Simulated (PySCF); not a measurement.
# C4H6 (1,3-butadiene) at M06-L/6-31G(d) (spherical functions)

Aim: the vertical ionisation energy of C4H6 (1,3-butadiene) at M06-L/6-31G* (spherical functions), from 2 runs. Input form: a Python script.

The calculation is run with PySCF 2.14.0.

1 further run of the same task is left out (set aside as unsound or not needed).

**Experimental background.**

Free 1,3-butadiene, $\mathrm{C_4H_6}$: reference values for the gas

Q: How long is the central C–C bond?
A: A compiled value for the s-trans conformer is $1.467$ Å [4]. Another compilation gives $1.47$ Å for this $sp^2$–$sp^2$ single bond [3], the same within rounding.

Q: What is the enthalpy of formation?
A: For the ideal gas at $298$ K, one reference work gives $108.8$ kJ/mol [1]. Another gives $112$ kJ/mol for the gas [2], an older figure that lies slightly above newer compilations. A calculation that goes through atomisation must first lower the static atomisation energy by the molecule's zero-point energy, roughly $2.3$ eV.

Q: How much heat does combustion release?
A: The compiled reaction enthalpy is $-2541.5$ kJ/mol for the gas burning to carbon dioxide and liquid water [7]. If the water is instead computed as vapour, the result is less negative by roughly $44$ kJ per mole of water, with three moles formed.

Q: What energy removes the first electron?
A: Compiled adiabatic ionisation energies from photoelectron spectroscopy are $9.06$, $9.07$ and $9.08$ eV, the first of them assigned to the $1b_g$ $\pi$ orbital [5]. They correspond to a cation relaxed to its own geometry, not to a vertical transition.

Q: Does the molecule bind an extra electron?
A: No. The compiled electron affinity is $-0.65$ eV, and the anion is unbound [6]. A bound-state calculation with very diffuse functions may therefore drift towards the neutral molecule plus a free electron.

Sources

[1] a printed reference work, on hydrocarbon photochemistry in outer planet atmospheres
[2] a printed reference work, on standard thermodynamic data of inorganic and organic substances
[3] a printed reference work, on stability and bond lengths of conjugated dienes
[4] a printed reference work, on semiempirical molecular orbital calculations of molecular geometries
[5] a printed reference work, on photoelectron ionization energies of small organic molecules
[6] a printed reference work, on ionization energies and electron affinities of organic molecules
[7] a printed reference work, on combustion and vaporisation enthalpies of simple compounds

This is context; the session makes no direct comparison.

## (1) Starting point

C4H6 has 10 atoms, charge 0, and is taken as a singlet. As SMILES, `C=CC=C`. The coordinates come from a PBE0-D4/def2-TZVP relaxation. This is one conformer, not always the lowest.

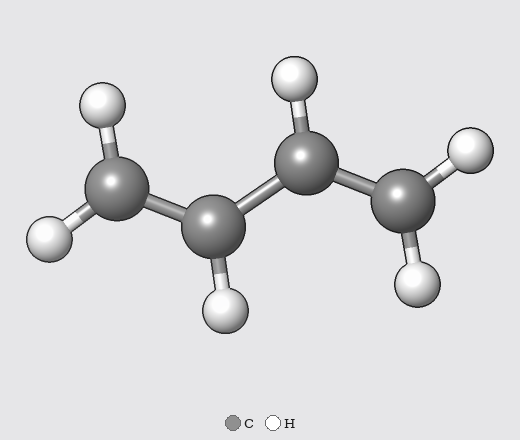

Viewed from a chosen angle; carbon grey, hydrogen white.

## (2) The energy at M06-L/6-31G(d) (spherical functions)

The input, run.py:

```python
from pyscf import gto, dft

system = gto.M(
    atom='''
C     -1.238700     0.817200    -1.071400
C     -0.552400     0.453400     0.010700
C      0.569100    -0.463500    -0.010200
C      1.255300    -0.827500     1.072000
H     -0.984700     0.433100    -2.054200
H     -2.072000     1.506400    -1.011400
H     -0.830800     0.855200     0.982800
H      0.847600    -0.865200    -0.982300
H      1.001000    -0.443600     2.054900
H      2.088600    -1.516600     1.012000
''',
    basis='6-31g*',
    verbose=3,
    max_memory=1860,
    spin=0,
)

calc0 = dft.RKS(system)
calc0.xc = 'm06-l'
calc0.conv_tol = 1e-10
calc0.grids.level = 5
calc0.kernel()
if not calc0.converged:
    calc0 = calc0.newton().run(calc0.mo_coeff, calc0.mo_occ)

e_final = calc0.e_tot
print('E = %.10f Eh' % e_final)
```

On the command line:

```bash
$ OMP_NUM_THREADS=1 python run.py
```

Log:

```text
converged SCF energy = -155.956170600129
E = -155.9561706001 Eh
```

Run time: 16 s. Hardware: 1 thread of Intel Xeon 6975P-C (Granite Rapids), shared host; peak memory 0.39 GiB.

## (3) The doublet cation

The input, calc.py:

```python
from pyscf import gto, dft

mol = gto.Mole()
mol.atom = [
    ('C', (-1.238700, 0.817200, -1.071400)),
    ('C', (-0.552400, 0.453400, 0.010700)),
    ('C', (0.569100, -0.463500, -0.010200)),
    ('C', (1.255300, -0.827500, 1.072000)),
    ('H', (-0.984700, 0.433100, -2.054200)),
    ('H', (-2.072000, 1.506400, -1.011400)),
    ('H', (-0.830800, 0.855200, 0.982800)),
    ('H', (0.847600, -0.865200, -0.982300)),
    ('H', (1.001000, -0.443600, 2.054900)),
    ('H', (2.088600, -1.516600, 1.012000)),
]
mol.charge = 1
mol.max_memory = 1860
mol.verbose = 3
mol.basis = '6-31g*'
mol.spin = 1
mol.build()

mf = dft.UKS(mol)
mf.xc = 'm06-l'
mf.conv_tol = 1e-10
mf.grids.level = 5
mf.kernel()
if not mf.converged:
    mf = mf.newton().run(mf.mo_coeff, mf.mo_occ)

e_final = mf.e_tot
print('Final energy', e_final)
```

On the command line:

```bash
$ OMP_NUM_THREADS=1 python calc.py
```

Log:

```text
WARN: HOMO -0.300304032568368 >= LUMO -0.300304032568369

converged SCF energy = -155.636009203044  <S^2> = 0.76415616  2S+1 = 2.0141064
Final energy -155.63600920304435
```

Run time: 34 s. Hardware: 1 thread of Intel Xeon 6975P-C (Granite Rapids), shared host; peak memory 0.43 GiB.

## (4) Outcome

At M06-L/6-31G* (spherical functions):

| quantity | value |
| --- | --- |
| singlet C4H6: total energy | -155.95617 Eh |
| singlet C4H6: dipole moment | 0.00 D |
| singlet C4H6: HOMO energy | -5.69 eV |
| singlet C4H6: LUMO energy | -1.27 eV |
| singlet C4H6: HOMO–LUMO gap | 4.42 eV |
| doublet cation: total energy | -155.63601 Eh |
| doublet cation: HOMO energy (highest over α and β) | -13.16 eV |
| doublet cation: LUMO energy (lowest over α and β) | -11.64 eV |
| doublet cation: ⟨S²⟩ | 0.764 |
| vertical ionisation energy (to the doublet cation) | 8.712 eV |

What this shows: The vertical ionisation energy comes to 8.71 eV (841 kJ/mol). The negative HOMO energy of the first species, 5.69 eV, lies 3.02 eV below that difference. Mulliken charges (singlet C4H6) run from -0.42 on C1 to +0.18 on H6; they depend strongly on the basis. Mulliken charges (doublet cation) run from -0.30 on C1 to +0.30 on H10; they depend strongly on the basis.
